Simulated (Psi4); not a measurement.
# One shape, several levels: doublet CH6Si+

Wanted: a comparison of 3 runs (UB3LYP/6-31G*, UTPSSh/def2-TZVP) of doublet CH6Si+. 

Program for the calculation: Psi4 1.11.

5 further runs of the same task are left out: 4 that didn't finish, 1 set aside as unsound or not needed.

**Experimental background.**

Methylsilane is a symmetric rotor whose threefold axis runs along the C–Si bond. A compilation of rotational spectroscopy gives the rotational constant B, perpendicular to that axis, as 10968.96 MHz [5]. The compiled C–Si bond length is 1.867 Å [4], and the compiled electric dipole moment of the gas-phase molecule is 0.735 D [1].

The gas-phase heat of formation from the elements is listed as −8.0 kcal/mol, a compiled experimental value [3]. For breaking one Si–H bond to give CH₃SiH₂ and H, a reference work lists an enthalpy of 374.9 kJ/mol at 298 K [6]; this is an older value, and later work puts it higher. Zero-point energy, only partly offset by thermal terms, places this enthalpy roughly 20 kJ/mol below the static bond energy.

Fragmentation on ionization was studied in the gas phase by electron impact with the retarding potential difference method. The compiled appearance energies are 11.45 ± 0.05 eV for CH₄Si⁺, formed with loss of H₂, 11.80 ± 0.05 eV for CH₅Si⁺, formed with loss of H, and 14.05 ± 0.05 eV for CH₃Si⁺, formed with loss of H₂ and H [2]. Among these three channels, loss of H₂ thus opens first, 0.35 eV below loss of a hydrogen atom. These energies are onsets of ion formation, not adiabatic reaction energies.

Sources

[1] a printed reference work, on gas-phase electric dipole moments of small molecules
[2] a printed reference work, on ionization and appearance potentials of silicon compounds
[3] a printed reference work, on calculated and experimental heats of formation of molecules
[4] a printed reference work, on pi bonding and geometry of small molecules
[5] a printed reference work, on rotational energy levels of symmetric rotor molecules
[6] a printed reference work, on bond dissociation energies of polyatomic molecules

The runs below aren't set against these values.

**1. The structure to begin with**

CH6Si+: 8 atoms, total charge +1, spin state doublet. As SMILES of the parent species, `[H][Si]([H])([H])C`. Geometry: relaxed at GFN2-xTB. That shape belongs to the parent species and isn't relaxed for this state.

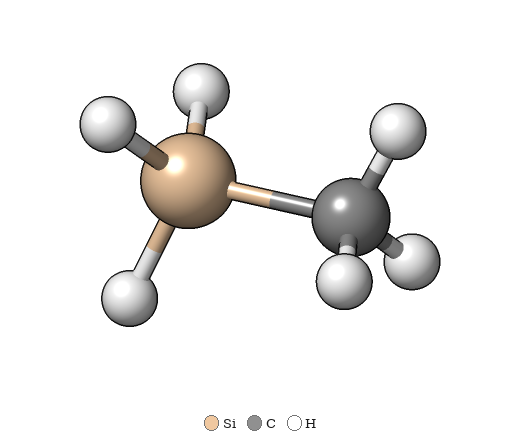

Viewed from a chosen angle; silicon light orange, carbon grey, hydrogen white.

**2. Energy and gradient at UB3LYP/6-31G(d) (spherical functions) (run 1)**

ch6si.dat

```
memory 1.6 GB

molecule {
  1 2
  Si    -0.001940     0.003040    -0.911630
  C      0.002260    -0.003450     0.983790
  H     -1.007880     0.045000     1.380680
  H      0.551160     0.846440     1.380230
  H      0.466040    -0.905320     1.373720
  H      1.377200    -0.025270    -1.405730
  H     -0.667430     1.214970    -1.396360
  H     -0.719410    -1.175410    -1.404700
  units angstrom
  symmetry c1
}

set globals {
  basis                6-31G*
  reference            uks
  puream               true
  e_convergence        1e-09
  d_convergence        1e-08
  scf_type             pk
  dft_radial_points    99
  dft_spherical_points 590
  maxiter              200
}

e = gradient('b3lyp')
```

Launch:

```
$ psi4 -n 1 ch6si.dat ch6si.out
```

ch6si.out:

```text
[...]
  Running in c1 symmetry.
[...]
  Nuclear repulsion =   62.765006577323000
[...]
  Multiplicity = 2
[...]
  Nalpha       = 13
  Nbeta        = 12
[...]
    Number of basis functions: 44
[...]
   @UKS iter   1:  -330.58464933103312    9.89709e-02   1.31414e-02 DIIS/ADIIS
[...]
   @UKS iter  24:  -330.78719391153749   -1.76215e-12   3.71204e-09 DIIS
[...]
   @S^2 Observed:                7.526839813E-01
[...]
  @UKS Final Energy:  -330.78719391153749
   => Energetics <=
    Nuclear Repulsion Energy =             62.7650065773229997
    One-Electron Energy =                -573.2302847991998078
    Two-Electron Energy =                 202.5117299000351636
    DFT Exchange-Correlation Energy =     -22.8336455896958661
    Empirical Dispersion Energy =           0.0000000000000000
    VV10 Nonlocal Energy =                  0.0000000000000000
    Total Energy =                       -330.7871939115375426
[...]
  -Total Gradient:
     Atom            X                  Y                   Z
    ------   -----------------  -----------------  -----------------
       1        0.000013352699     0.000012270491     0.078186135404
       2       -0.000203178092     0.000016880087    -0.097765086620
       3        0.017625683048    -0.000835962308     0.016865623799
       4       -0.009407772104    -0.014740984973     0.016935336841
       5       -0.008047195959     0.015579503455     0.017098360906
       6       -0.012474714247     0.000350422640    -0.010395749263
       7        0.006030154630    -0.011093481815    -0.010537274908
       8        0.006464073807     0.010711612472    -0.010387440494
[...]
```

It took 23 s on 1 thread of AMD EPYC 9R45 (Zen 5), shared host; peak memory 0.79 GiB.

**3. Energy and gradient at UB3LYP/6-31G(d) (Cartesian functions) (run 2)**

ch6si.xyz

```xyz
8
CH6Si
Si    -0.001940     0.003040    -0.911630
C      0.002260    -0.003450     0.983790
H     -1.007880     0.045000     1.380680
H      0.551160     0.846440     1.380230
H      0.466040    -0.905320     1.373720
H      1.377200    -0.025270    -1.405730
H     -0.667430     1.214970    -1.396360
H     -0.719410    -1.175410    -1.404700
```

ch6si.py

```python
import psi4

psi4.set_memory('1600 MB')
psi4.set_num_threads(1)
psi4.core.set_output_file('run.log', False)

with open('ch6si.xyz') as f:
    atoms = ''.join(f.readlines()[2:])
molecule = psi4.geometry('1 2\n' + atoms + 'symmetry c1')

options = {'basis': '6-31G*', 'reference': 'uks', 'puream': False, 'e_convergence': 1e-09, 'd_convergence': 1e-08, 'scf_type': 'pk', 'dft_radial_points': 99, 'dft_spherical_points': 590, 'maxiter': 200}
psi4.set_options(options)

energy_value, wavefunction = psi4.gradient("b3lyp", return_wfn=True)
psi4.oeprop(wavefunction, "WIBERG_LOWDIN_INDICES", "QUADRUPOLE", "MULLIKEN_CHARGES", title="B3LYP")
print('gradient / Eh bohr^-1')
print(energy_value.np.round(6))
print(f'energy = {wavefunction.energy():.10f} Eh')
```

Launch:

```
$ python ch6si.py
```

run.log:

```text
[...]
  Running in c1 symmetry.
[...]
  Nuclear repulsion =   62.765006577323000
[...]
  Multiplicity = 2
[...]
  Nalpha       = 13
  Nbeta        = 12
[...]
    Number of basis functions: 46
[...]
   @UKS iter   1:  -330.58715438200375    9.83578e-02   1.27427e-02 ADIIS/DIIS
[...]
   @UKS iter  24:  -330.78969727710052   -3.06954e-12   3.41515e-09 DIIS
[...]
   @S^2 Observed:                7.526896377E-01
[...]
  @UKS Final Energy:  -330.78969727710052
   => Energetics <=
    Nuclear Repulsion Energy =             62.7650065773229997
    One-Electron Energy =                -573.1689531272149907
    Two-Electron Energy =                 202.4295758895028143
    DFT Exchange-Correlation Energy =     -22.8153266167113387
    Empirical Dispersion Energy =           0.0000000000000000
    VV10 Nonlocal Energy =                  0.0000000000000000
    Total Energy =                       -330.7896972771005153
[...]
  -Total Gradient:
     Atom            X                  Y                   Z
    ------   -----------------  -----------------  -----------------
       1        0.000013477680     0.000012077170     0.078113690553
       2       -0.000203328436     0.000017168195    -0.097780462294
       3        0.017546996427    -0.000832271954     0.016901904536
       4       -0.009364991926    -0.014674815306     0.016971575301
       5       -0.008011034601     0.015509224075     0.017134012077
       6       -0.012432164419     0.000349503039    -0.010402660380
       7        0.006009508466    -0.011055840837    -0.010543810973
       8        0.006441935997     0.010675214435    -0.010394335055
[...]
```

On the terminal:

```text
gradient / Eh bohr^-1
[[ 1.3000e-05  1.2000e-05  7.8114e-02]
 [-2.0300e-04  1.7000e-05 -9.7780e-02]
 [ 1.7547e-02 -8.3200e-04  1.6902e-02]
 [-9.3650e-03 -1.4675e-02  1.6972e-02]
 [-8.0110e-03  1.5509e-02  1.7134e-02]
 [-1.2432e-02  3.5000e-04 -1.0403e-02]
 [ 6.0100e-03 -1.1056e-02 -1.0544e-02]
 [ 6.4420e-03  1.0675e-02 -1.0394e-02]]
energy = -330.7896972771 Eh
```

It took 23 s on 1 thread of AMD EPYC 9R45 (Zen 5), shared host; peak memory 0.81 GiB.

**4. Energy and forces at UTPSSh/def2-TZVP (run 3)**

job.py

```python
import psi4

psi4.set_memory(1600000000)
psi4.set_num_threads(1)
psi4.core.set_output_file('output.dat', False)

m = psi4.geometry("""
1 2
Si    -0.001940     0.003040    -0.911630
C      0.002260    -0.003450     0.983790
H     -1.007880     0.045000     1.380680
H      0.551160     0.846440     1.380230
H      0.466040    -0.905320     1.373720
H      1.377200    -0.025270    -1.405730
H     -0.667430     1.214970    -1.396360
H     -0.719410    -1.175410    -1.404700
symmetry c1
""")

psi4.set_options({
    'reference': 'uks',
    'puream': True,
    'e_convergence': 1e-09,
    'd_convergence': 1e-08,
    'scf_type': 'pk',
    'dft_radial_points': 99,
    'dft_spherical_points': 590,
    'maxiter': 200,
})

result, w = psi4.gradient("tpssh/def2-TZVP", molecule=m, return_wfn=True)
psi4.oeprop(w, "WIBERG_LOWDIN_INDICES", "LOWDIN_CHARGES", "QUADRUPOLE", title="TPSSH")
print('gradient / Eh bohr^-1')
print(result.np.round(6))
print(f'energy = {w.energy():.10f} Eh')
```

Launch:

```
$ python job.py
```

output.dat:

```text
[...]
  Running in c1 symmetry.
[...]
  Nuclear repulsion =   62.765006577323000
[...]
  Multiplicity = 2
[...]
  Nalpha       = 13
  Nbeta        = 12
[...]
    Number of basis functions: 104
[...]
   @UKS iter   1:  -330.54422131359468    1.62321e-01   7.33461e-03 DIIS/ADIIS
[...]
   @UKS iter  21:  -330.84177984006163   -7.73070e-12   1.64790e-09 DIIS
[...]
   @S^2 Observed:                7.543391322E-01
[...]
  @UKS Final Energy:  -330.84177984006163
   => Energetics <=
    Nuclear Repulsion Energy =             62.7650065773229997
    One-Electron Energy =                -573.4164522862178046
    Two-Electron Energy =                 205.4077067162878620
    DFT Exchange-Correlation Energy =     -25.5980408474547048
    Empirical Dispersion Energy =           0.0000000000000000
    VV10 Nonlocal Energy =                  0.0000000000000000
    Total Energy =                       -330.8417798400616334
[...]
  -Total Gradient:
     Atom            X                  Y                   Z
    ------   -----------------  -----------------  -----------------
       1        0.000032167764    -0.000020357104     0.074658022897
       2       -0.000211249680     0.000045467367    -0.096092409510
       3        0.016491468249    -0.000781063220     0.018238410721
       4       -0.008790504685    -0.013792421798     0.018305164655
       5       -0.007520664701     0.014550955934     0.018448142521
       6       -0.010986428901     0.000319794547    -0.011149487993
       7        0.005294804048    -0.009758738338    -0.011268245685
       8        0.005691663824     0.009436939880    -0.011141068424
[...]
```

The script printed:

```text
gradient / Eh bohr^-1
[[ 3.2000e-05 -2.0000e-05  7.4658e-02]
 [-2.1100e-04  4.5000e-05 -9.6092e-02]
 [ 1.6491e-02 -7.8100e-04  1.8238e-02]
 [-8.7910e-03 -1.3792e-02  1.8305e-02]
 [-7.5210e-03  1.4551e-02  1.8448e-02]
 [-1.0986e-02  3.2000e-04 -1.1149e-02]
 [ 5.2950e-03 -9.7590e-03 -1.1268e-02]
 [ 5.6920e-03  9.4370e-03 -1.1141e-02]]
energy = -330.8417798401 Eh
```

Run time: 1.8 min. Hardware: 1 thread of AMD EPYC 9R45 (Zen 5), shared host; peak memory 0.73 GiB.

**5. The series**

```
run                                level  Cartesian functions  energy (Eh)  HOMO energy (eV)  LUMO energy (eV)   ⟨S²⟩  wall time
  1  UB3LYP/6-31G* (spherical functions)                   no  -330.787194            -15.66            -14.10  0.753       23 s
  2  UB3LYP/6-31G* (Cartesian functions)                  yes  -330.789697            -15.66            -14.10  0.753       23 s
  3                     UTPSSh/def2-TZVP                   no  -330.841780            -15.26            -14.23  0.754    1.8 min
```

**6. Results**

| quantity | value |
| --- | --- |
| run 3: total energy | -330.84178 Eh |
| run 3: HOMO energy (highest over α and β) | -15.26 eV |
| run 3: LUMO energy (lowest over α and β) | -14.23 eV |
| run 3: ⟨S²⟩ | 0.754 |
| run 3: largest force on an atom | 4.941 eV/Å |

Totals of different functionals can't be ranked against each other. All runs together took 2.5 min, the longest 1.8 min.
